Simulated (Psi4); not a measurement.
**LiF (SMILES [Li][F]) at B3LYP/cc-pVTZ**

What is the energy change on altering one bond length of LiF at B3LYP/cc-pVTZ? 

Program for the calculation: Psi4 1.11.

1 further run of the same task is left out (it didn't finish).

**What is known from experiment.**

These values describe the gas-phase molecule, not the rock-salt crystal, and are taken from reference works.

Molecular spectroscopy gives a harmonic wavenumber ωe of 910.3 cm⁻¹ and a rotational constant Be of 1.345 cm⁻¹ for the X ¹Σ⁺ ground state [9]. Both fit the common isotopologue ⁷Li¹⁹F; with ⁶Li the first would be about 6% higher and the second about 12% higher. The counterpart of ωe is a computed harmonic wavenumber, not an anharmonic fundamental.

For the structure, one compilation gives an equilibrium distance of 1.56 Å [7] and another a bond length of 1.564 Å [8]. The second figure also follows from Be with the masses of ⁷Li and ¹⁹F.

The electric dipole moment is given as 6.3 D [2], 6.33 D [3] and 21.11 × 10⁻³⁰ C m [1]. The last two are the same value in different units, to within rounding.

In thermochemistry, the bond energy is put at 135.8 kcal/mol [4], 138 kcal/mol [6] and 573 kJ/mol [5], the last falling between the other two. These energies refer to separation into neutral atoms, although the molecule is strongly ionic near its equilibrium distance. Their spread of about 2 kcal/mol makes them a coarse test of a calculation.

For the gas-phase reaction Li + HF → LiF + H, the energy change is −0.95 kcal/mol with zero-point energy included and +3.50 kcal/mol without it [10]. The sign changes because the stiff vibration of HF holds much more zero-point energy than that of LiF. A difference of bare electronic energies therefore belongs beside the positive value.

Sources

[1] a printed reference work, on ionic bonding in gas-phase alkali halide molecules
[2] a printed reference work, on supercell quantum mechanical methods for crystal defects
[3] a printed reference work, on bond lengths and dipole moments of small molecules
[4] a printed reference work, on bonding in heteronuclear diatomic molecules
[5] a printed reference work, on melting points, boiling points and bond dissociation energies
[6] a printed reference work, on polar covalence and bond energies of gaseous halides
[7] a printed reference work, on thermodynamic properties and molecular dipole moments tables
[8] a printed reference work, on calculated and experimental geometries of small molecules
[9] a printed reference work, on spectroscopic constants of diatomic molecules
[10] a printed reference work, on ab initio potential surface of lithium-hydrogen fluoride reaction

The runs below aren't set against these values.

## (1) The structure to begin with

LiF has 2 atoms, charge 0, and is taken as a singlet. As SMILES, `[Li][F]`. The coordinates come from a PBE0-D4/def2-TZVP relaxation.

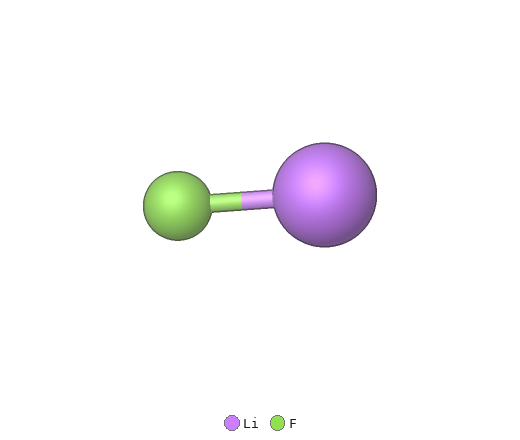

Viewed from a chosen angle; lithium purple, fluorine green.

## (2) The energy at B3LYP/cc-pVTZ

The input, fli.xyz:

```xyz
2
FLi
Li    -0.664430     0.218370    -0.344950
F      0.664430    -0.218370     0.344950
```

The input, job.py:

```python
import psi4

psi4.set_memory(2200000000)
psi4.set_num_threads(1)
psi4.core.set_output_file('fli.out', False)

with open('fli.xyz') as f:
    atoms = ''.join(f.readlines()[2:])
molecule = psi4.geometry('0 1\n' + atoms + 'symmetry c1')

psi4.set_options({
    'basis': 'cc-pVTZ',
    'puream': True,
    'e_convergence': 1e-09,
    'd_convergence': 1e-08,
    'scf_type': 'pk',
    'dft_radial_points': 99,
    'dft_spherical_points': 590,
})

result, w = psi4.energy('B3LYP', molecule=molecule, return_wfn=True)
psi4.oeprop(w, 'LOWDIN_CHARGES', 'QUADRUPOLE', 'MAYER_INDICES', title='B3LYP')
print('E =', round(result, 9))
```

Command:

```console
$ python job.py
```

fli.out, cut to the lines that bear on the results:

```text
[...]
  Running in c1 symmetry.
[...]
  Nuclear repulsion =    9.160769998843989
[...]
  Multiplicity = 1
[...]
  Nalpha       = 6
  Nbeta        = 6
[...]
    Number of basis functions: 60
[...]
   @RKS iter   1:  -107.31207216841760   -3.48087e-01   1.15594e-02 DIIS/ADIIS
[...]
   @RKS iter   9:  -107.47215673706043   -2.81375e-12   2.20511e-09 DIIS
[...]
    Orbital Energies [Eh]
    ---------------------
    Doubly Occupied:
       1A    -24.521689     2A     -1.992335     3A     -1.001900
       4A     -0.296998     5A     -0.283043     6A     -0.283043
[...]
  @RKS Final Energy:  -107.47215673706043
   => Energetics <=
    Nuclear Repulsion Energy =              9.1607699988439890
    One-Electron Energy =                -169.2918910749355632
    Two-Electron Energy =                  62.7072625777230215
    DFT Exchange-Correlation Energy =     -10.0482982386918849
    Empirical Dispersion Energy =           0.0000000000000000
    VV10 Nonlocal Energy =                  0.0000000000000000
    Total Energy =                       -107.4721567370604447
[...]
 Multipole Moments:
 ------------------------------------------------------------------------------------
     Multipole            Electronic (a.u.)      Nuclear  (a.u.)        Total (a.u.)
 ------------------------------------------------------------------------------------
 L = 1.  Multiply by 2.5417464519 to convert [e a0] to [Debye]
 Dipole X            :         -0.0000000            0.0000000           -0.0000000
 Dipole Y            :         -0.0000000            0.0000000           -0.0000000
 Dipole Z            :         -3.0947754            0.6966421           -2.3981333
 Magnitude           :                                                    2.3981333
 L = 2.  Multiply by 1.3450342976 to convert [e a0^2] to [Debye ang]
 Quadrupole XX       :         -5.6177404            0.0000000           -5.6177404
 Quadrupole XY       :          0.0000000            0.0000000            0.0000000
[...]
```

The script printed:

```text
E = -107.472156737
```

Wall time 9.9 s (1 thread of Intel Xeon at 2.50GHz (Skylake/Cascade Lake), shared host); peak memory 0.5 GiB.

## (3) The distorted shape, same level

The input, run.py:

```python
import psi4

psi4.set_memory('2200 MB')
psi4.set_num_threads(1)
psi4.set_output_file('psi4.out', False)

mol = psi4.geometry("""
Li    -0.863741     0.283875    -0.448426
F      0.664430    -0.218370     0.344950
symmetry c1
no_reorient
no_com
""")

psi4.set_options({
    'reference': 'rks',
    'puream': True,
    'e_convergence': 1e-09,
    'd_convergence': 1e-08,
    'scf_type': 'pk',
    'dft_radial_points': 99,
    'dft_spherical_points': 590,
})

energy_value, wavefunction = psi4.energy("b3lyp/cc-pVTZ", return_wfn=True)
psi4.oeprop(wavefunction, "MULLIKEN_CHARGES", "WIBERG_LOWDIN_INDICES", "LOWDIN_CHARGES", title="B3LYP")
print(f'b3lyp/cc-pVTZ energy: {energy_value:.10f} Eh')
for k, v in sorted(psi4.core.scalar_variables().items()):
    print(f'{k:45s} {v:18.10f}')
```

Command:

```console
$ python run.py
```

psi4.out, cut to the lines that bear on the results:

```text
[...]
  Running in c1 symmetry.
[...]
  Nuclear repulsion =    7.965980210887802
[...]
  Multiplicity = 1
[...]
  Nalpha       = 6
  Nbeta        = 6
[...]
    Number of basis functions: 60
[...]
   @RKS iter   1:  -107.30830557567411   -3.57983e-01   1.11673e-02 ADIIS/DIIS
[...]
   @RKS iter   9:  -107.46236517860341   -9.12337e-12   5.77842e-09 DIIS
[...]
    Orbital Energies [Eh]
    ---------------------
    Doubly Occupied:
       1A    -24.507223     2A     -2.023172     3A     -0.977789
       4A     -0.276443     5A     -0.259431     6A     -0.259431
[...]
  @RKS Final Energy:  -107.46236517860341
   => Energetics <=
    Nuclear Repulsion Energy =              7.9659802108878024
    One-Electron Energy =                -167.0523178163389559
    Two-Electron Energy =                  61.6455139636705809
    DFT Exchange-Correlation Energy =     -10.0215415368228378
    Empirical Dispersion Energy =           0.0000000000000000
    VV10 Nonlocal Energy =                  0.0000000000000000
    Total Energy =                       -107.4623651786034060
[...]
 Multipole Moments:
 ------------------------------------------------------------------------------------
     Multipole            Electronic (a.u.)      Nuclear  (a.u.)        Total (a.u.)
 ------------------------------------------------------------------------------------
 L = 1.  Multiply by 2.5417464519 to convert [e a0] to [Debye]
 Dipole X            :         -8.7569062            6.4036148           -2.3532915
 Dipole Y            :          2.8780245           -2.1045974            0.7734271
 Dipole Z            :         -4.5462936            3.3245423           -1.2217513
 Magnitude           :                                                    2.7620366
[...]
  Mulliken Charges: (a.u.)
   Center  Symbol    Alpha    Beta     Spin     Total
       1    LI     1.25669  1.25669  0.00000  0.48661
       2     F     4.74331  4.74331  0.00000 -0.48661
   Total alpha =  6.00000, Total beta =  6.00000, Total charge = -0.00000
  Lowdin Charges: (a.u.)
   Center  Symbol    Alpha    Beta     Spin     Total
       1    LI     1.43503  1.43503  0.00000  0.12995
       2     F     4.56497  4.56497  0.00000 -0.12995
  Total alpha =  6.00000, Total beta =  6.00000, Total charge = -0.00000
[...]
```

Standard output:

```text
b3lyp/cc-pVTZ energy: -107.4623651786 Eh
CURRENT ENERGY                                   -107.4623651786
CURRENT REFERENCE ENERGY                         -107.4623651786
DD SOLVATION ENERGY                                 0.0000000000
DFT FUNCTIONAL TOTAL ENERGY                      -107.4623651786
DFT TOTAL ENERGY                                 -107.4623651786
DFT VV10 ENERGY                                     0.0000000000
DFT XC ENERGY                                     -10.0215415368
GRID ELECTRONS ALPHA                                5.9999997912
GRID ELECTRONS BETA                                 5.9999997912
GRID ELECTRONS TOTAL                               11.9999995823
NUCLEAR REPULSION ENERGY                            7.9659802109
ONE-ELECTRON ENERGY                              -167.0523178163
PCM POLARIZATION ENERGY                             0.0000000000
PE ENERGY                                           0.0000000000
SCF ITERATION ENERGY                             -107.4623651786
SCF ITERATIONS                                      9.0000000000
SCF TOTAL ENERGY                                 -107.4623651786
TWO-ELECTRON ENERGY                                61.6455139637
XC GRID RADIAL POINTS                              99.0000000000
XC GRID SPHERICAL POINTS                          590.0000000000
XC GRID TOTAL POINTS                           113719.0000000000
```

Wall time 9.9 s (1 thread of Intel Xeon at 2.50GHz (Skylake/Cascade Lake), shared host); peak memory 0.52 GiB.

## (4) Results

Level: B3LYP/cc-pVTZ.

```
                                                          quantity          value
                                         first shape: total energy  -107.47216 Eh
                                        first shape: dipole moment         6.10 D
                                          first shape: HOMO energy       -7.70 eV
                                          first shape: LUMO energy       -1.36 eV
                                        first shape: HOMO–LUMO gap        6.34 eV
                                     distorted shape: total energy  -107.46237 Eh
                                    distorted shape: dipole moment         7.02 D
                                      distorted shape: HOMO energy       -7.06 eV
                                      distorted shape: LUMO energy       -1.55 eV
                                    distorted shape: HOMO–LUMO gap        5.51 eV
energy change with the Li1–F2 bond stretched from 1.560 to 1.794 Å       0.266 eV
```

What this shows: With the Li1–F2 bond stretched from 1.560 to 1.794 Å the energy rises by 0.27 eV (25.7 kJ/mol). The first shape isn't relaxed at this level, so the change isn't measured from a minimum.
